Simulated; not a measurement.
# One shape, several levels: PH (SMILES [PH])

Aim: a comparison of 6 runs (U-wB97X/3-21G, UB2PLYP/3-21G, U-r2SCAN/cc-pVDZ, U-r2SCAN0/cc-pVDZ, RPA@PBE/3-21G, UMP2/cc-pVDZ) of PH. 

The calculation is run with an electronic-structure code.

52 further runs of the same task are left out: 52 set aside as unsound or not needed.

**Experimental background.**

The values here are for the free PH radical in the gas phase and its deuterated form PD, all taken from reference works. For the X ³Σ⁻ ground state, an equilibrium P–H bond length of 1.422 Å is tabulated [2]. Rotational analysis of the emission bands of ³¹P²H gives r₀ = 1.429 Å in the same state and 1.461 Å in the excited A ³Π state [3], so the bond lengthens by 0.032 Å on excitation. The r₀ values are effective lengths for the lowest vibrational level and include zero-point motion, which makes them longer than the equilibrium length by roughly 0.01 Å.

The rotational constants B₀, from the electronic emission spectrum, are 8.412 cm⁻¹ (X ³Σ⁻) and 8.025 cm⁻¹ (A ³Π) for ³¹P¹H, and 4.363 and 4.175 cm⁻¹ for the same two states of ³¹P²H [3]. Deuteration nearly halves B₀ because it almost doubles the reduced mass, while the drop from X to A in both isotopologues reflects the longer bond of the excited state. These constants also refer to the lowest vibrational level, and so lie slightly below the equilibrium constants.

The harmonic frequency ωₑ of the ground state is tabulated as 2380 cm⁻¹ [2], but this is an old value, and later measurements give about 2365 cm⁻¹. The electron affinity of the neutral radical is 1.03 eV [1].

Sources

[1] a printed reference work, on molecular dipole moments, polarizabilities and electron affinities
[2] a printed reference work, on ab initio calculations of small molecule properties
[3] a printed reference work, on spectroscopic constants of diatomic molecules

This is context; the session makes no direct comparison.

## 1. The system as given

PH has 2 atoms, charge 0, and is taken as a triplet. SMILES: `[PH]`. The H2–P1 distance was set to 1.785 Å, away from the relaxed value.

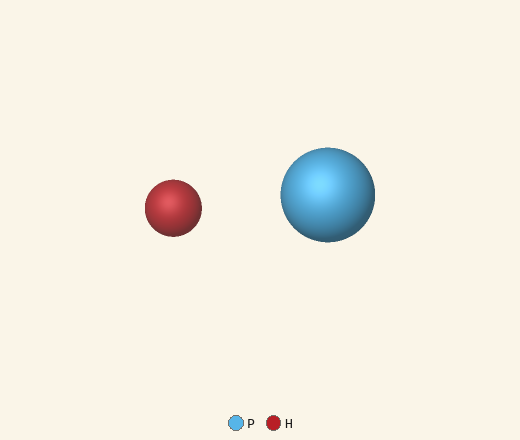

The structure, seen from a chosen angle (phosphorus blue, hydrogen red).

## 2. A single-point energy at U-wB97X/3-21G (run 1)

input.yaml reads:

```yaml
crystal:
  periodic: [false, false, false]
  atoms:
    - symbol: P
      position_ang: [-0.000000, -0.000000, -0.371720]
    - symbol: H
      position_ang: [0.000000, 0.000000, 1.413680]
basis:
  gaussian: {orbitals: 3-21G.json}
magnetization: {spin_polarized: true, initial_magnetization: 2}
total_charge: 0
hamiltonian: {xc: {name: wB97X}}
accuracy: high
```

The basis set 3-21G is read from a file made from the Basis Set Exchange's data (not shown).

Command:

```bash
$ dft run input.yaml --threads 1 --pin off --max-ram 3480MiB --events-out events.jsonl --progress --plain --runs-dir runs
```

What it wrote:

```text
Warning: RAYON_NUM_THREADS=1 ignored (pool sized by the plan → 1); use --threads N
Functional definition: wB97X
  name "wB97X"
  parameter omega = 0.3/bohr
  parameter cx = 0.157706
  parameter cx1 = 0.726479
  parameter cx2 = 1.04760
  parameter cx3 = -5.70635
  parameter cx4 = 13.2794
  parameter css1 = -4.33879
  parameter css2 = 18.2308
  parameter css3 = -31.7430
  parameter css4 = 17.2901
  parameter cos1 = 2.37031
  parameter cos2 = -11.3995
  parameter cos3 = 6.58405
  parameter cos4 = -3.78132
  exchange = spin_sum(e_x_unif_sr(omega)*poly(b97_u_x, 1 - cx, cx1, cx2, cx3, cx4)) + cx*exact_x_sr(omega)
      + exact_x_lr(omega)
  correlation = spin_sum(e_c_pw_same_spin*poly(b97_u_same, 1, css1, css2, css3, css4))
      + integral(e_c_pw_opposite_spin*poly(b97_u_opposite, 1, cos1, cos2, cos3, cos4))
276 factors; integrals over basis functions are off by at most 2.2e-9 eV
109 factors; integrals over basis functions are off by at most 1.9e-9 eV
mean field evaluation 1: about -9254.5407 eV, gradient 2.3e0 eV
mean field evaluation 2: about -9254.5974 eV, gradient 6.8e-1 eV
mean field evaluation 4: about -9254.6076 eV, gradient 2.0e-1 eV
mean field evaluation 8: about -9254.6070 eV, gradient 4.8e-3 eV
mean field evaluation 16: about -9254.6070 eV, gradient 1.0e-7 eV
mean field -9254.60698836 eV, -340.1005338242 hartree, gradient 7.0e-9 eV, S^2 2.011890; 0 other end points of the search recorded, 0 dependent functions left out
reference -9254.60698760 eV, -340.1005337963 hartree; 9, 7 occupied and 6, 8 virtual orbitals, 276 factors
Total energy: -9254.60698760 eV, -340.1005337963 hartree
```

Run time: 2.9 s. Hardware: 1 thread of Arm Neoverse V2, shared host; peak memory 0.21 GiB.

## 3. A single-point energy at UB2PLYP/3-21G (run 2)

molecule.yaml reads:

```yaml
crystal:
  periodic: [false, false, false]
  atoms:
    - {symbol: P, position_ang: [-0.000000, -0.000000, -0.371720]}
    - {symbol: H, position_ang: [0.000000, 0.000000, 1.413680]}
basis:
  gaussian:
    orbitals: 3-21G.json
magnetization:
  spin_polarized: true
  initial_magnetization: 2
hamiltonian:
  xc: {name: B2PLYP}
correlation:
  frozen_orbitals: {H: 0, P: 5}
accuracy: high
```

The basis set 3-21G is read from a file made from the Basis Set Exchange's data (not shown).

Command:

```bash
$ dft run molecule.yaml --threads 1 --pin off --max-ram 3480MiB --events-out events.jsonl --progress --plain --runs-dir runs
```

What it wrote, cut to the lines that bear on the results:

```text
Warning: RAYON_NUM_THREADS=1 ignored (pool sized by the plan → 1); use --threads N
Functional definition: B2PLYP
  name "B2PLYP"
[...]
276 factors; integrals over basis functions are off by at most 2.2e-9 eV
[...]
mean field -9250.67700951 eV, -339.9561097655 hartree, gradient 8.1e-8 eV, S^2 2.024533; 0 other end points of the search recorded, 0 dependent functions left out
5 core orbitals not correlated: weight in the atoms' cores, before any rotation towards them, 1.000 or more for the frozen orbitals, at most 0.000 for the correlated occupied ones
reference -9250.67702432 eV, -339.9561103097 hartree; 4, 2 occupied and 6, 8 virtual orbitals, 276 factors
second order -1.24366985 eV of doubles, -0.00000000 eV of singles
Total energy: -9251.01281518 eV, -339.9684503962 hartree
```

It took 0.62 s on 1 thread of Arm Neoverse V2, shared host; peak memory 0.091 GiB.

Runs 3 to 4 aren't shown in full; the table further down has their settings and results.

## 4. The energy at RPA@PBE/3-21G (run 5)

input.yaml reads:

```yaml
crystal:
  periodic: [false, false, false]
  atoms:
    - {symbol: P, position_ang: [-0.000000, -0.000000, -0.371720]}
    - {symbol: H, position_ang: [0.000000, 0.000000, 1.413680]}
basis:
  gaussian: {orbitals: 3-21G.json}
magnetization: {spin_polarized: true, initial_magnetization: 2}
correlation: {method: rpa, frozen_orbitals: {H: 0, P: 5}}
accuracy: high
hamiltonian: {xc: {name: PBE}}
```

The basis set 3-21G is read from a file made from the Basis Set Exchange's data (not shown).

Command:

```bash
$ dft run input.yaml --threads 1 --pin off --max-ram 3480MiB --events-out events.jsonl --progress --plain --runs-dir runs
```

What it wrote:

```text
Warning: RAYON_NUM_THREADS=1 ignored (pool sized by the plan → 1); use --threads N
Functional definition: PBE
  name "PBE"
  parameter kappa = 0.804
  parameter beta = 0.06672455060314922
  exchange = pbe_x(kappa = kappa, mu = beta*pi^2/3)
  correlation = pbe_c(beta = beta)
276 factors; integrals over basis functions are off by at most 2.2e-9 eV
mean field evaluation 1: about -9250.4381 eV, gradient 2.4e0 eV
mean field evaluation 2: about -9250.4344 eV, gradient 2.4e0 eV
mean field evaluation 4: about -9250.4909 eV, gradient 8.5e-1 eV
mean field evaluation 8: about -9250.5001 eV, gradient 6.5e-3 eV
mean field evaluation 16: about -9250.5001 eV, gradient 1.8e-8 eV
mean field -9250.50008819 eV, -339.9496080270 hartree, gradient 1.8e-8 eV, S^2 2.009182; 0 other end points of the search recorded, 0 dependent functions left out
5 core orbitals not correlated: weight in the atoms' cores, before any rotation towards them, 1.000 or more for the frozen orbitals, at most 0.000 for the correlated occupied ones
reference -9238.84291301 eV, -339.5212147404 hartree; 4, 2 occupied and 6, 8 virtual orbitals, 276 factors
Total energy: -9241.33572259 eV, -339.6128238028 hartree
```

Wall time 0.58 s (1 thread of Arm Neoverse V2, shared host); peak memory 0.09 GiB.

## 5. A single-point energy at UMP2/cc-pVDZ (run 6)

input.yaml reads:

```yaml
crystal:
  periodic: [false, false, false]
  atoms:
    - {symbol: P, position_ang: [-0.000000, -0.000000, -0.371720]}
    - {symbol: H, position_ang: [0.000000, 0.000000, 1.413680]}
basis:
  gaussian:
    orbitals: cc-pVDZ
magnetization:
  spin_polarized: true
  initial_magnetization: 2
correlation:
  method: mp2
  frozen_orbitals: {H: 0, P: 5}
accuracy: high
```

Command:

```bash
$ dft run input.yaml --threads 1 --pin off --max-ram 3480MiB --events-out events.jsonl --progress --plain --runs-dir runs
```

What it wrote:

```text
Warning: RAYON_NUM_THREADS=1 ignored (pool sized by the plan → 1); use --threads N
Functional definition: HF
  name "HF"
  exchange = exact_x
  correlation = 0
405 factors; integrals over basis functions are off by at most 3.3e-9 eV
mean field evaluation 1: about -9285.7020 eV, gradient 4.9e0 eV
mean field evaluation 2: about -9285.7038 eV, gradient 4.9e0 eV
mean field evaluation 4: about -9286.0098 eV, gradient 5.8e-1 eV
mean field evaluation 8: about -9286.0236 eV, gradient 2.7e-2 eV
mean field evaluation 16: about -9283.6756 eV, gradient 9.1e0 eV
mean field -9286.02358307 eV, -341.2550723848 hartree, gradient 2.7e-8 eV, S^2 2.047407; 2 other end points of the search recorded, 0 dependent functions left out
5 core orbitals not correlated: weight in the atoms' cores, before any rotation towards them, 1.000 or more for the frozen orbitals, at most 0.000 for the correlated occupied ones
reference -9286.02358307 eV, -341.2550723848 hartree; 4, 2 occupied and 14, 16 virtual orbitals, 405 factors
second order -2.30399691 eV of doubles, -0.00000000 eV of singles
Total energy: -9288.32757997 eV, -341.3397427094 hartree
```

Wall time 0.18 s (1 thread of Arm Neoverse V2, shared host).

## 6. The series

```tsv
run	level	frozen core orbitals	energy (Eh)	⟨S²⟩	wall time
1	U-wB97X/3-21G	–	-340.100534	2.012	2.9 s
2	UB2PLYP/3-21G	5	-339.968450	2.025	0.62 s
3	U-r2SCAN/cc-pVDZ	–	-341.824740	2.015	1.9 s
4	U-r2SCAN0/cc-pVDZ	–	-341.821357	2.017	1.9 s
5	RPA@PBE/3-21G	5	-339.612824	2.009	0.58 s
6	UMP2/cc-pVDZ	5	-341.339743	2.047	0.18 s
```

## 7. Results

```
                                          quantity          value
                               run 6: total energy  -341.33974 Eh
run 6: correlation energy (5 core orbitals frozen)      -84.7 mEh
          run 6: ⟨S²⟩ of the reference determinant          2.047
```

What this shows: Totals of different functionals can't be ranked against each other. All runs together took 8.2 s, the longest 2.9 s.
